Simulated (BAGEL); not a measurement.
# PBE0/cc-pVTZ (density fitting with qzvpp-jkfit) run of LiF (SMILES [Li][F])

What is the energy change on altering one bond length of LiF at PBE0/cc-pVTZ (density fitting with qzvpp-jkfit)? 

The results are computed with BAGEL 1.2.2.

1 further run of the same task is left out (set aside as unsound or not needed).

**What is known from experiment.**

These values describe the gas-phase molecule, not the rock-salt crystal, and are taken from reference works.

Molecular spectroscopy gives a harmonic wavenumber ωe of 910.3 cm⁻¹ and a rotational constant Be of 1.345 cm⁻¹ for the X ¹Σ⁺ ground state [9]. Both fit the common isotopologue ⁷Li¹⁹F; with ⁶Li the first would be about 6% higher and the second about 12% higher. The counterpart of ωe is a computed harmonic wavenumber, not an anharmonic fundamental.

For the structure, one compilation gives an equilibrium distance of 1.56 Å [7] and another a bond length of 1.564 Å [8]. The second figure also follows from Be with the masses of ⁷Li and ¹⁹F.

The electric dipole moment is given as 6.3 D [2], 6.33 D [3] and 21.11 × 10⁻³⁰ C m [1]. The last two are the same value in different units, to within rounding.

In thermochemistry, the bond energy is put at 135.8 kcal/mol [4], 138 kcal/mol [6] and 573 kJ/mol [5], the last falling between the other two. These energies refer to separation into neutral atoms, although the molecule is strongly ionic near its equilibrium distance. Their spread of about 2 kcal/mol makes them a coarse test of a calculation.

For the gas-phase reaction Li + HF → LiF + H, the energy change is −0.95 kcal/mol with zero-point energy included and +3.50 kcal/mol without it [10]. The sign changes because the stiff vibration of HF holds much more zero-point energy than that of LiF. A difference of bare electronic energies therefore belongs beside the positive value.

Sources

[1] a printed reference work, on ionic bonding in gas-phase alkali halide molecules
[2] a printed reference work, on supercell quantum mechanical methods for crystal defects
[3] a printed reference work, on bond lengths and dipole moments of small molecules
[4] a printed reference work, on bonding in heteronuclear diatomic molecules
[5] a printed reference work, on melting points, boiling points and bond dissociation energies
[6] a printed reference work, on polar covalence and bond energies of gaseous halides
[7] a printed reference work, on thermodynamic properties and molecular dipole moments tables
[8] a printed reference work, on calculated and experimental geometries of small molecules
[9] a printed reference work, on spectroscopic constants of diatomic molecules
[10] a printed reference work, on ab initio potential surface of lithium-hydrogen fluoride reaction

The runs below aren't set against these values.

## (1) The system as given

LiF has 2 atoms, charge 0, and is taken as a singlet. SMILES: `[Li][F]`. Geometry: relaxed at PBE0-D4/def2-TZVP.

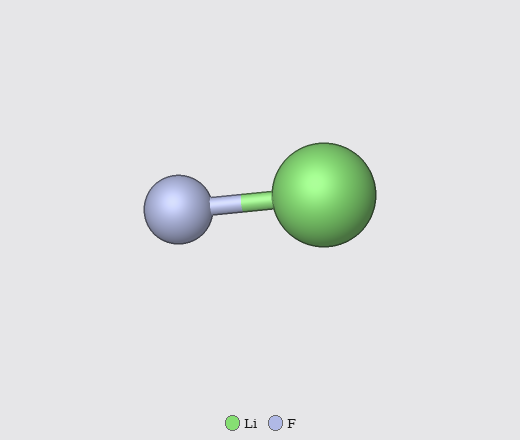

Viewed from a chosen angle; lithium green, fluorine light blue.

## (2) The energy at PBE0/cc-pVTZ (density fitting with qzvpp-jkfit)

Contents of calc.json:

```json
{ "bagel": [

{
  "title": "molecule",
  "basis": "cc-pvtz.json",
  "df_basis": "qzvpp-jkfit",
  "angstrom": "true",
  "geometry": [
    { "atom": "Li", "xyz": [      -0.664430,       0.218370,      -0.344950 ] },
    { "atom": "F", "xyz": [       0.664430,      -0.218370,       0.344950 ] }
  ]
},

{
  "title": "ks",
  "xc_func": "pbe0"
},

{
  "title": "print",
  "file": "orbitals.molden",
  "orbitals": "true"
}

]}
```

The basis set cc-pVTZ is read from a file made from the Basis Set Exchange's data (not shown).

Launch:

```sh
BAGEL_NUM_THREADS=1 BAGEL calc.json > calc.out
```

The log of the run:

```text
* using 1 threads per process

  ===============================================================
  ===============================================================

  *** Geometry ***

  { "atom" : "Li", "xyz" : [     -1.255591,      0.412659,     -0.651861 ] },
  { "atom" : "F", "xyz" : [      1.255591,     -0.412659,      0.651861 ] },

  Number of auxiliary basis functions:      128

  Since a DF basis is specified, we compute 2- and 3-index integrals:
    o Being stored without compression. Storage requirement is 0.004 GB

  Number of basis functions:       60
  Number of electrons      :       12

    * METHOD: MOLECULE                             0.02

  *** Kohn-Sham DFT ***

    * Removing 1897 points whose weight is below 1.00e-10
    * Grid points: 27915

  === Nuclear Repulsion ===
     9.1607699988

       - DIIS with orbital gradients will be used.

  === KS iteration (pbe0 / cc-pvtz.json) ===
      0        -92.49231127          0.14610711           0.04
      1        -86.15014766          0.10213492           0.03
      2        -99.72806182          0.12433902           0.03
      3       -105.55400317          0.07581728           0.03
      4       -106.32968414          0.06177898           0.03
      5       -107.01202202          0.03877193           0.03
      6       -107.33528529          0.00703028           0.03
      7       -107.34422762          0.00055769           0.03
      8       -107.34427359          0.00011931           0.03
      9       -107.34427568          0.00000545           0.03
     10       -107.34427569          0.00000040           0.03
     11       -107.34427569          0.00000007           0.03
     12       -107.34427569          0.00000000           0.03
    * SCF iteration converged.

    * Permanent dipole moment:
           (    2.057724,    -0.676287,     1.068301) a.u.

    * METHOD: KS                                   0.49

    * METHOD: PRINT                                0.01

  ===============================================================
```

It took 0.68 s on 1 thread of Arm Neoverse V2, shared host.

## (3) The distorted shape, same level

Contents of input.json:

```json
{ "bagel": [

{
  "title": "molecule",
  "basis": "cc-pvtz.json",
  "df_basis": "qzvpp-jkfit",
  "angstrom": true,
  "geometry": [
    { "atom": "Li", "xyz": [   -0.863741,    0.283875,   -0.448426 ] },
    { "atom": "F", "xyz": [    0.664430,   -0.218370,    0.344950 ] }
  ]
},
{ "title": "ks", "xc_func": "pbe0" },
{ "title": "print", "file": "orbitals.molden", "orbitals": true }

]}
```

The basis set cc-pVTZ is read from a file made from the Basis Set Exchange's data (not shown).

Launch:

```sh
BAGEL_NUM_THREADS=1 BAGEL input.json > input.out
```

The log of the run:

```text
* using 1 threads per process

  ===============================================================
  ===============================================================

  *** Geometry ***

  { "atom" : "Li", "xyz" : [     -1.632234,      0.536446,     -0.847402 ] },
  { "atom" : "F", "xyz" : [      1.255591,     -0.412659,      0.651861 ] },

  Number of auxiliary basis functions:      128

  Since a DF basis is specified, we compute 2- and 3-index integrals:
    o Being stored without compression. Storage requirement is 0.004 GB

  Number of basis functions:       60
  Number of electrons      :       12

    * METHOD: MOLECULE                             0.02

  *** Kohn-Sham DFT ***

    * Removing 1712 points whose weight is below 1.00e-10
    * Grid points: 28100

  === Nuclear Repulsion ===
     7.9659802109

       - DIIS with orbital gradients will be used.

  === KS iteration (pbe0 / cc-pvtz.json) ===
      0        -92.46887074          0.14463834           0.04
      1        -86.22099691          0.10197948           0.04
      2        -99.73551246          0.12281484           0.03
      3       -105.55789642          0.07469961           0.03
      4       -106.33662926          0.06069548           0.03
      5       -106.96959027          0.03996318           0.03
      6       -107.32331908          0.00773197           0.03
      7       -107.33413514          0.00134196           0.03
      8       -107.33439816          0.00024666           0.03
      9       -107.33440865          0.00001818           0.03
     10       -107.33440872          0.00000284           0.03
     11       -107.33440872          0.00000011           0.03
     12       -107.33440872          0.00000001           0.03
    * SCF iteration converged.

    * Permanent dipole moment:
           (    2.372188,    -0.779637,     1.231561) a.u.

    * METHOD: KS                                   0.49

    * METHOD: PRINT                                0.01

  ===============================================================
```

It took 0.68 s on 1 thread of Arm Neoverse V2, shared host.

## (4) Outcome

Level: PBE0/cc-pVTZ (density fitting with qzvpp-jkfit).

| quantity | value |
| --- | --- |
| first shape: total energy | -107.34428 Eh |
| first shape: dipole moment | 6.14 D |
| first shape: HOMO energy | -7.92 eV |
| first shape: LUMO energy | -1.06 eV |
| first shape: HOMO–LUMO gap | 6.86 eV |
| distorted shape: total energy | -107.33441 Eh |
| distorted shape: dipole moment | 7.08 D |
| distorted shape: HOMO energy | -7.27 eV |
| distorted shape: LUMO energy | -1.24 eV |
| distorted shape: HOMO–LUMO gap | 6.03 eV |
| energy change with the Li1–F2 bond stretched from 1.560 to 1.794 Å | 0.268 eV |

**Reading.** With the Li1–F2 bond stretched from 1.560 to 1.794 Å the energy rises by 0.27 eV (25.9 kJ/mol).
